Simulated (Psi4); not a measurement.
# PH (SMILES [PH]): UM06-2X/aug-cc-pVDZ (sweep point 8)

What is the vertical ionisation energy of PH at UM06-2X/aug-cc-pVDZ (sweep point 8)? The job is set up through a Python script.

Program for the calculation: Psi4 1.11.

2 further runs of the same task are left out: 2 set aside as unsound or not needed.

**Experimental background.**

The values here are for the free PH radical in the gas phase and its deuterated form PD, all taken from reference works. For the X ³Σ⁻ ground state, an equilibrium P–H bond length of 1.422 Å is tabulated [2]. Rotational analysis of the emission bands of ³¹P²H gives r₀ = 1.429 Å in the same state and 1.461 Å in the excited A ³Π state [3], so the bond lengthens by 0.032 Å on excitation. The r₀ values are effective lengths for the lowest vibrational level and include zero-point motion, which makes them longer than the equilibrium length by roughly 0.01 Å.

The rotational constants B₀, from the electronic emission spectrum, are 8.412 cm⁻¹ (X ³Σ⁻) and 8.025 cm⁻¹ (A ³Π) for ³¹P¹H, and 4.363 and 4.175 cm⁻¹ for the same two states of ³¹P²H [3]. Deuteration nearly halves B₀ because it almost doubles the reduced mass, while the drop from X to A in both isotopologues reflects the longer bond of the excited state. These constants also refer to the lowest vibrational level, and so lie slightly below the equilibrium constants.

The harmonic frequency ωₑ of the ground state is tabulated as 2380 cm⁻¹ [2], but this is an old value, and later measurements give about 2365 cm⁻¹. The electron affinity of the neutral radical is 1.03 eV [1].

Sources

[1] a printed reference work, on molecular dipole moments, polarizabilities and electron affinities
[2] a printed reference work, on ab initio calculations of small molecule properties
[3] a printed reference work, on spectroscopic constants of diatomic molecules

This is context; the session makes no direct comparison.

### Step 1. The system as given

PH has 2 atoms, charge 0, and is taken as a triplet. As SMILES, `[PH]`. Geometry: relaxed at GFN2-xTB.

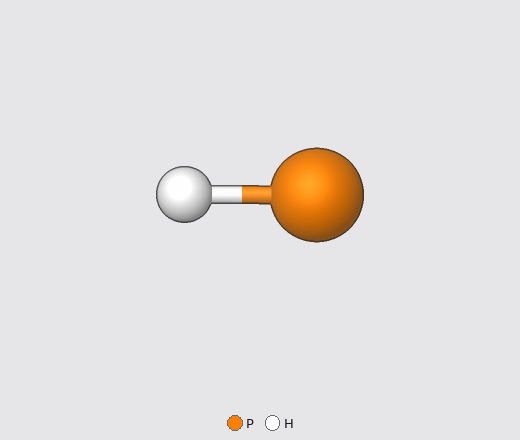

Viewed from a chosen angle; phosphorus orange, hydrogen white.

### Step 2. The energy at UM06-2X/aug-cc-pVDZ (sweep point 8)

hp.py

```python
import psi4

psi4.set_memory('1600 MB')
psi4.set_num_threads(1)
psi4.core.set_output_file('psi4.out', False)

molecule = psi4.geometry("""
0 3
P      0.000000     0.000000     0.000000
H      0.000000     0.000000     1.399070
symmetry c1
""")

options = {'basis': 'aug-cc-pVDZ', 'reference': 'uks', 'puream': True, 'scf_type': 'pk', 'dft_radial_points': 99, 'dft_spherical_points': 590, 'maxiter': 150}
psi4.set_options(options)

e = psi4.energy("m06-2x", molecule=molecule)
print(f'm06-2x energy: {e:.10f} Eh')
```

Started as:

```bash
$ python hp.py
```

psi4.out:

```text
[...]
  Running in c1 symmetry.
[...]
  Nuclear repulsion =    5.673524669995068
[...]
  Multiplicity = 3
[...]
  Nalpha       = 9
  Nbeta        = 7
[...]
    Number of basis functions: 36
[...]
   @UKS iter   1:  -341.84178331640328   -4.15150e-01   3.05338e-03 DIIS/ADIIS
[...]
   @UKS iter   7:  -341.85091422513563   -2.28662e-08   7.02337e-07 DIIS
[...]
   @S^2 Observed:                2.006345154E+00
[...]
    Orbital Energies [Eh]
    ---------------------
    Alpha Occupied:
       1A    -78.081453     2A     -6.880562     3A     -4.999759
       4A     -4.999759     5A     -4.990343     6A     -0.702594
       7A     -0.405078     8A     -0.302057     9A     -0.302057
    Alpha Virtual:
      10A      0.004358    11A      0.055181    12A      0.066658
      13A      0.066658    14A      0.101611    15A      0.129900
      16A      0.191683    17A      0.191683    18A      0.202500
      19A      0.202500    20A      0.325523    21A      0.416304
      22A      0.416304    23A      0.446825    24A      0.553397
      25A      0.553397    26A      0.591389    27A      0.627646
[...]
  @UKS Final Energy:  -341.85091422513563
   => Energetics <=
    Nuclear Repulsion Energy =              5.6735246699950679
    One-Electron Energy =                -483.4628063177655122
    Two-Electron Energy =                 147.0721779712216915
    DFT Exchange-Correlation Energy =     -11.1338105485868102
    Empirical Dispersion Energy =           0.0000000000000000
    VV10 Nonlocal Energy =                  0.0000000000000000
    Total Energy =                       -341.8509142251355684
[...]
 Multipole Moments:
 ------------------------------------------------------------------------------------
     Multipole            Electronic (a.u.)      Nuclear  (a.u.)        Total (a.u.)
 ------------------------------------------------------------------------------------
 L = 1.  Multiply by 2.5417464519 to convert [e a0] to [Debye]
 Dipole X            :          0.0000000            0.0000000            0.0000000
 Dipole Y            :          0.0000000            0.0000000            0.0000000
 Dipole Z            :         -1.1101394            1.3108184            0.2006790
 Magnitude           :                                                    0.2006790
[...]
```

Standard output:

```text
m06-2x energy: -341.8509142251 Eh
```

It took 9 s on 1 thread of AMD EPYC 7R43 (Zen 3), shared host; peak memory 0.58 GiB.

### Step 3. The doublet cation at the same level

job.py

```python
import psi4

psi4.set_memory(1600000000)
psi4.set_num_threads(1)
psi4.set_output_file('hp.out', False)

mol = psi4.geometry("""
1 2
P      0.000000     0.000000     0.000000
H      0.000000     0.000000     1.399070
symmetry c1
""")

psi4.set_options({
    'reference': 'uks',
    'puream': True,
    'scf_type': 'pk',
    'dft_radial_points': 99,
    'dft_spherical_points': 590,
    'maxiter': 150,
})

E, wfn = psi4.energy('m06-2x/aug-cc-pVDZ', return_wfn=True)
print(f'm06-2x/aug-cc-pVDZ energy: {E:.10f} Eh')
```

Started as:

```bash
$ python job.py
```

hp.out:

```text
[...]
  Running in c1 symmetry.
[...]
  Nuclear repulsion =    5.673524669995068
[...]
  Multiplicity = 2
[...]
  Nalpha       = 8
  Nbeta        = 7
[...]
    Number of basis functions: 36
[...]
   @UKS iter   1:  -341.46550595403534   -3.88724e-02   3.21067e-03 DIIS/ADIIS
[...]
   @UKS iter   7:  -341.47943864810804   -1.89075e-08   7.52704e-07 DIIS
[...]
   @S^2 Observed:                7.531476980E-01
[...]
    Orbital Energies [Eh]
    ---------------------
    Alpha Occupied:
       1A    -78.478491     2A     -7.270301     3A     -5.387963
       4A     -5.385711     5A     -5.376209     6A     -1.020912
       7A     -0.715072     8A     -0.615510
    Alpha Virtual:
       9A     -0.438016    10A     -0.187395    11A     -0.142616
      12A     -0.105716    13A     -0.104966    14A     -0.100268
      15A     -0.058533    16A     -0.055489    17A     -0.044068
      18A     -0.042769    19A     -0.030934    20A      0.108768
      21A      0.184335    22A      0.195364    23A      0.227751
      24A      0.298493    25A      0.306300    26A      0.326066
[...]
  @UKS Final Energy:  -341.47943864810804
   => Energetics <=
    Nuclear Repulsion Energy =              5.6735246699950679
    One-Electron Energy =                -477.6089043741013711
    Two-Electron Energy =                 141.4462648243529372
    DFT Exchange-Correlation Energy =     -10.9903237683546973
    Empirical Dispersion Energy =           0.0000000000000000
    VV10 Nonlocal Energy =                  0.0000000000000000
    Total Energy =                       -341.4794386481081006
[...]
 Multipole Moments:
 ------------------------------------------------------------------------------------
     Multipole            Electronic (a.u.)      Nuclear  (a.u.)        Total (a.u.)
 ------------------------------------------------------------------------------------
 L = 1.  Multiply by 2.5417464519 to convert [e a0] to [Debye]
 Dipole X            :          0.0000000            0.0000000            0.0000000
 Dipole Y            :          0.0000000            0.0000000            0.0000000
 Dipole Z            :         -0.9452798            1.3108184            0.3655386
 Magnitude           :                                                    0.3655386
[...]
```

The script printed:

```text
m06-2x/aug-cc-pVDZ energy: -341.4794386481 Eh
```

It took 9 s on 1 thread of AMD EPYC 7R43 (Zen 3), shared host; peak memory 0.59 GiB.

### Step 4. Outcome

At UM06-2X/aug-cc-pVDZ (sweep point 8):

| quantity | value |
| --- | --- |
| triplet PH: total energy | -341.85091 Eh |
| triplet PH: dipole moment | 0.51 D |
| triplet PH: HOMO energy (highest over α and β) | -8.22 eV |
| triplet PH: LUMO energy (lowest over α and β) | -2.53 eV |
| triplet PH: ⟨S²⟩ | 2.006 |
| doublet cation: total energy | -341.47944 Eh |
| doublet cation: HOMO energy (highest over α and β) | -16.75 eV |
| doublet cation: LUMO energy (lowest over α and β) | -11.92 eV |
| doublet cation: ⟨S²⟩ | 0.753 |
| vertical ionisation energy (to the doublet cation) | 10.108 eV |

Removing an electron at fixed nuclei costs 10.11 eV (233 kcal/mol).
